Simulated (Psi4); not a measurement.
# MP2/def2-TZVP run of SiF2 (SMILES F[Si]F)

What is the vertical ionisation energy of SiF2 at MP2/def2-TZVP? 

Program for the calculation: Psi4 1.11.

1 further run of the same task is left out (set aside as unsound or not needed).

**What is known from experiment.**

The species is the free difluorosilylene molecule, with a singlet ground state, X ¹A₁. All values are taken from reference works.

Geometry offers the most direct comparison. Microwave spectroscopy gives an equilibrium Si–F distance of 1.590 Å and an equilibrium F–Si–F angle of 100.8° [5], which correspond to the minimum of a calculated potential surface. The effective r₀ angle is 101.0° [4]. The rotational constants A₀ = 1.021, B₀ = 0.294 and C₀ = 0.228 cm⁻¹ [4] belong to the ground vibrational level, so constants computed from a static geometry differ from them by vibrational averaging.

For the gas, the symmetric stretch is given as 853 cm⁻¹ and the bend as 344 cm⁻¹ [3]. A second compilation puts the bend at 345 cm⁻¹, listed with matrix data but possibly from gas-phase work, and the symmetric and antisymmetric stretches of the matrix-isolated molecule at 851.5 and 864.6 cm⁻¹ [2]. These are observed fundamentals. Harmonic frequencies should lie above them, by roughly 10 cm⁻¹ for the stretches and less for the bend. The matrix values also contain a shift due to the host, which a calculation on the free molecule leaves out.

The electric dipole moment of the singlet is 1.23 ± 0.02 D [1].

Two excited states have r₀ structures from electronic spectroscopy. The triplet ³B₁ has a bond length of 1.586 Å and an angle of 113.1°, and the singlet ¹B₁ has 1.601 Å and 115.9° [3]. The origin T₀₀ of the triplet lies 26319.478 cm⁻¹ above the ground state [3]. It connects the lowest vibrational levels of the two states, so its counterpart is the adiabatic energy difference corrected for the change in zero-point energy, not the vertical excitation energy. The singlet A ¹B₁ is excited from the ground state at 225 nm in laser-induced fluorescence on fluorine-containing plasmas [6]. That wavelength marks a vibronic transition and is likewise no measure of the vertical energy.

The enthalpy of formation is much less settled. The values for the gas are −638 ± 6 kJ/mol at 298 K [9], −619 ± 17 kJ/mol from tensimetric work [7], −587.85 kJ/mol [8] and −582 kJ/mol from transpiration measurements [7]. The first two agree within their uncertainties. The last two are older values and carry less weight. With 56 kJ/mol between the extremes, the set can expose a gross error in a computed enthalpy but cannot rank good methods.

The first ionisation energy of 11.29 ± 0.1 eV, from retarding-potential-difference electron impact [10], is an old threshold. Later values are lower, near 10.8 eV, and it is a poor target for calculation.

Sources

[1] a printed reference work, on gas-phase electric dipole moments of inorganic molecules
[2] a printed reference work, on vibrational frequencies of triatomic metal halides
[3] a printed reference work, on spectroscopy of triatomic heavy carbene analogs
[4] a printed reference work, on rotational constants and geometry of small molecules
[5] a printed reference work, on gas-phase molecular structures of inorganic molecules
[6] a printed reference work, on laser-induced fluorescence detection of plasma species
[7] a printed reference work, on structures and heats of formation of silylenes
[8] a printed reference work, on thermochemical and exergy tables of inorganic chemicals
[9] a printed reference work, on enthalpies of formation of free radicals
[10] a printed reference work, on ionization and appearance potentials of silicon compounds

This is context; the session makes no direct comparison.

## Step 1: Starting point

SiF2: 3 atoms, total charge 0, spin state singlet. SMILES: `F[Si]F`. The shape is that of a PBE0-D4/def2-TZVP optimisation.

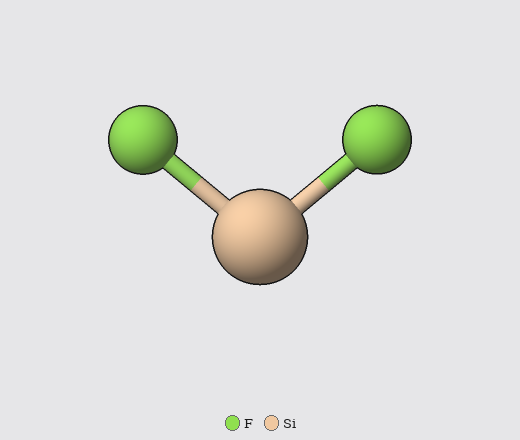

The structure, seen from a chosen angle (fluorine green, silicon light orange).

## Step 2: A single-point energy at MP2/def2-TZVP

File f2si.json:

```json
{
  "schema_name": "qcschema_input",
  "schema_version": 1,
  "molecule": {
    "schema_name": "qcschema_molecule",
    "schema_version": 2,
    "symbols": ["F", "Si", "F"],
    "geometry": [0.31426145, 2.35611053, 0.43350317, -1.12419807, -0.08768329, -0.62379859, 0.80993662, -2.26842724, 0.19029542],
    "molecular_charge": 0,
    "molecular_multiplicity": 1,
    "fix_symmetry": "c1",
    "fix_com": true,
    "fix_orientation": true
  },
  "driver": "energy",
  "model": {
    "method": "mp2",
    "basis": "def2-TZVP"
  },
  "keywords": {
    "reference": "rhf",
    "puream": true,
    "e_convergence": 1e-09,
    "d_convergence": 1e-08,
    "scf_type": "pk",
    "num_frozen_docc": 7,
    "mp2_type": "conv"
  }
}
```

Run with:

```sh
psi4 --qcschema f2si.json -n 1 --memory 1600MB
```

stdout, shortened:

```text
[...]
  Running in c1 symmetry.
[...]
  Nuclear repulsion =  100.658413757844158
[...]
  Multiplicity = 1
[...]
  Nalpha       = 16
  Nbeta        = 16
[...]
    Number of basis functions: 99
[...]
   @RHF iter   1:  -487.95106988593261   -9.03842e-01   4.41726e-03 ADIIS/DIIS
[...]
   @RHF iter  10:  -488.01093543459012   -2.38742e-12   2.85081e-09 DIIS
[...]
    Orbital Energies [Eh]
    ---------------------
    Doubly Occupied:
       1A    -68.863533     2A    -26.303361     3A    -26.303350
       4A     -6.203546     5A     -4.306356     6A     -4.305489
       7A     -4.304893     8A     -1.614821     9A     -1.592393
      10A     -0.795255    11A     -0.725333    12A     -0.700690
      13A     -0.687309    14A     -0.658498    15A     -0.646352
      16A     -0.405047
[...]
  @RHF Final Energy:  -488.01093543459012
   => Energetics <=
    Nuclear Repulsion Energy =            100.6584137578441585
    One-Electron Energy =                -880.5062460138274218
    Two-Electron Energy =                 291.8368968213931112
    Total Energy =                       -488.0109354345901238
[...]
 Multipole Moments:
 ------------------------------------------------------------------------------------
     Multipole            Electronic (a.u.)      Nuclear  (a.u.)        Total (a.u.)
 ------------------------------------------------------------------------------------
 L = 1.  Multiply by 2.5417464519 to convert [e a0] to [Debye]
 Dipole X            :          5.2056776           -5.6209903           -0.4153127
 Dipole Y            :          0.4060376           -0.4384165           -0.0323788
 Dipole Z            :          2.8885445           -3.1189930           -0.2304485
 Magnitude           :                                                    0.4760667
[...]
	SCS-MP2 Total Energy (a.u.)        :  -488.59303807257044
	SOS-MP2 Total Energy (a.u.)        :  -488.58619878529527
	SCSN-MP2 Total Energy (a.u.)       :  -488.28069229384357
[...]
	SOS-PI-MP2 Total Energy (a.u.)     :  -488.63044981227256
[...]
	MP2 Total Energy (a.u.)            :  -488.60671664712095
[...]
```

The result, in JSON:

```text
{
 "driver": "energy",
 "model": {
  "method": "mp2",
  "basis": "def2-TZVP"
 },
 "success": true,
 "return_result": -488.60671664712095,
 "properties": {
  "calcinfo_nbasis": 99,
  "calcinfo_nmo": 99,
  "calcinfo_nalpha": 16,
  "calcinfo_nbeta": 16,
  "calcinfo_natom": 3,
  "nuclear_repulsion_energy": 100.65841375784416,
  "return_energy": -488.60671664712095,
  "scf_one_electron_energy": -880.5062460138274,
  "scf_two_electron_energy": 291.8368968213931,
  "scf_dipole_moment": [-0.415312716259268, -0.0323788098502677, -0.2304484760355372],
  "scf_total_energy": -488.0109354345901,
  "scf_iterations": 10,
  "mp2_same_spin_correlation_energy": -0.15327094275767134,
  "mp2_opposite_spin_correlation_energy": -0.4425102697731729,
  "mp2_singles_energy": 0.0,
  "mp2_doubles_energy": -0.5957812125308443,
  "mp2_correlation_energy": -0.5957812125308237,
  "mp2_total_energy": -488.60671664712095
 }
}
```

Run time: 5.1 s. Hardware: 1 thread of Intel Xeon Platinum 8488C (Sapphire Rapids), shared host; peak memory 0.58 GiB.

## Step 3: The doublet cation, same level

File run.py:

```python
import numpy as np
from ase.calculators.psi4 import Psi4
from ase import Atoms

mol = Atoms(['F', 'Si', 'F'], positions=[
    [0.166300, 1.246800, 0.229400],
    [-0.594900, -0.046400, -0.330100],
    [0.428600, -1.200400, 0.100700],
])
calc = Psi4(atoms=mol, method='mp2', basis='def2-TZVP', memory='1600MB', num_threads=1, charge=1, multiplicity=2, label='psi4-calc', reference='uhf')
calc.psi4.set_options({'puream': True, 'e_convergence': 1e-09, 'd_convergence': 1e-08, 'scf_type': 'pk', 'num_frozen_docc': 7, 'mp2_type': 'conv', 'maxiter': 200})
mol.calc = calc

print(f'energy: {mol.get_potential_energy():.6f} eV')
```

Run with:

```sh
python run.py
```

psi4-calc.dat, shortened:

```text
[...]
  Running in c1 symmetry.
[...]
  Nuclear repulsion =  100.658413605206448
[...]
  Multiplicity = 2
[...]
  Nalpha       = 16
  Nbeta        = 15
[...]
    Number of basis functions: 99
[...]
   @UHF iter   1:  -487.53645661600848   -4.89229e-01   4.74100e-03 ADIIS/DIIS
[...]
   @UHF iter  14:  -487.63758660205281   -1.87583e-12   3.36305e-09 DIIS
[...]
   @S^2 Observed:                7.550663251E-01
[...]
    Orbital Energies [Eh]
    ---------------------
    Alpha Occupied:
       1A    -69.259283     2A    -26.591520     3A    -26.591509
       4A     -6.592383     5A     -4.698873     6A     -4.694873
       7A     -4.691870     8A     -1.893783     9A     -1.870496
      10A     -1.083314    11A     -1.003769    12A     -0.977919
      13A     -0.957173    14A     -0.926616    15A     -0.917180
      16A     -0.801952
    Alpha Virtual:
      17A     -0.266027    18A     -0.160206    19A     -0.107198
      20A      0.007673    21A      0.045823    22A      0.084199
      23A      0.094516    24A      0.118086    25A      0.129803
[...]
  @UHF Final Energy:  -487.63758660205281
   => Energetics <=
    Nuclear Repulsion Energy =            100.6584136052064480
    One-Electron Energy =                -870.5170961120822994
    Two-Electron Energy =                 282.2210959048230734
    Total Energy =                       -487.6375866020528065
  UHF NO Occupations:
  HONO-2 :   14  A 1.9992659
  HONO-1 :   15  A 1.9984677
[...]
 Multipole Moments:
 ------------------------------------------------------------------------------------
     Multipole            Electronic (a.u.)      Nuclear  (a.u.)        Total (a.u.)
 ------------------------------------------------------------------------------------
 L = 1.  Multiply by 2.5417464519 to convert [e a0] to [Debye]
 Dipole X            :         -1.0445918           -0.7251565           -1.7697483
 Dipole Y            :         -0.0814671           -0.0565595           -0.1380266
 Dipole Z            :         -0.5796256           -0.4023771           -0.9820027
 Magnitude           :                                                    2.0286423
[...]
	SCS-MP2 Total Energy (a.u.)        :  -488.19148139127373
	SOS-MP2 Total Energy (a.u.)        :  -488.14083853695234
	SCSN-MP2 Total Energy (a.u.)       :  -487.90498087286960
[...]
	SOS-PI-MP2 Total Energy (a.u.)     :  -488.22471385943561
[...]
	MP2 Total Energy (a.u.)            :  -488.20889177743317
[...]
```

Standard output:

```text
energy: -13284.840615 eV
```

Run time: 6.3 s. Hardware: 1 thread of Intel Xeon Platinum 8488C (Sapphire Rapids), shared host; peak memory 0.6 GiB.

## Step 4: Summary of results

Level: MP2/def2-TZVP, 7 core orbitals frozen.

```
                                                                  quantity          value
                                                singlet SiF2: total energy  -488.60672 Eh
                         singlet SiF2: HOMO energy (Hartree–Fock orbitals)      -11.02 eV
                         singlet SiF2: LUMO energy (Hartree–Fock orbitals)        0.96 eV
                       singlet SiF2: HOMO–LUMO gap (Hartree–Fock orbitals)       11.98 eV
                 singlet SiF2: correlation energy (7 core orbitals frozen)     -595.8 mEh
                                              doublet cation: total energy  -488.20889 Eh
doublet cation: HOMO energy (Hartree–Fock orbitals) (highest over α and β)      -21.82 eV
 doublet cation: LUMO energy (Hartree–Fock orbitals) (lowest over α and β)       -9.40 eV
               doublet cation: correlation energy (7 core orbitals frozen)     -571.3 mEh
                         doublet cation: ⟨S²⟩ of the reference determinant          0.755
                        vertical ionisation energy (to the doublet cation)      10.825 eV
```

**Reading.** Removing an electron at fixed nuclei costs 10.83 eV (250 kcal/mol).
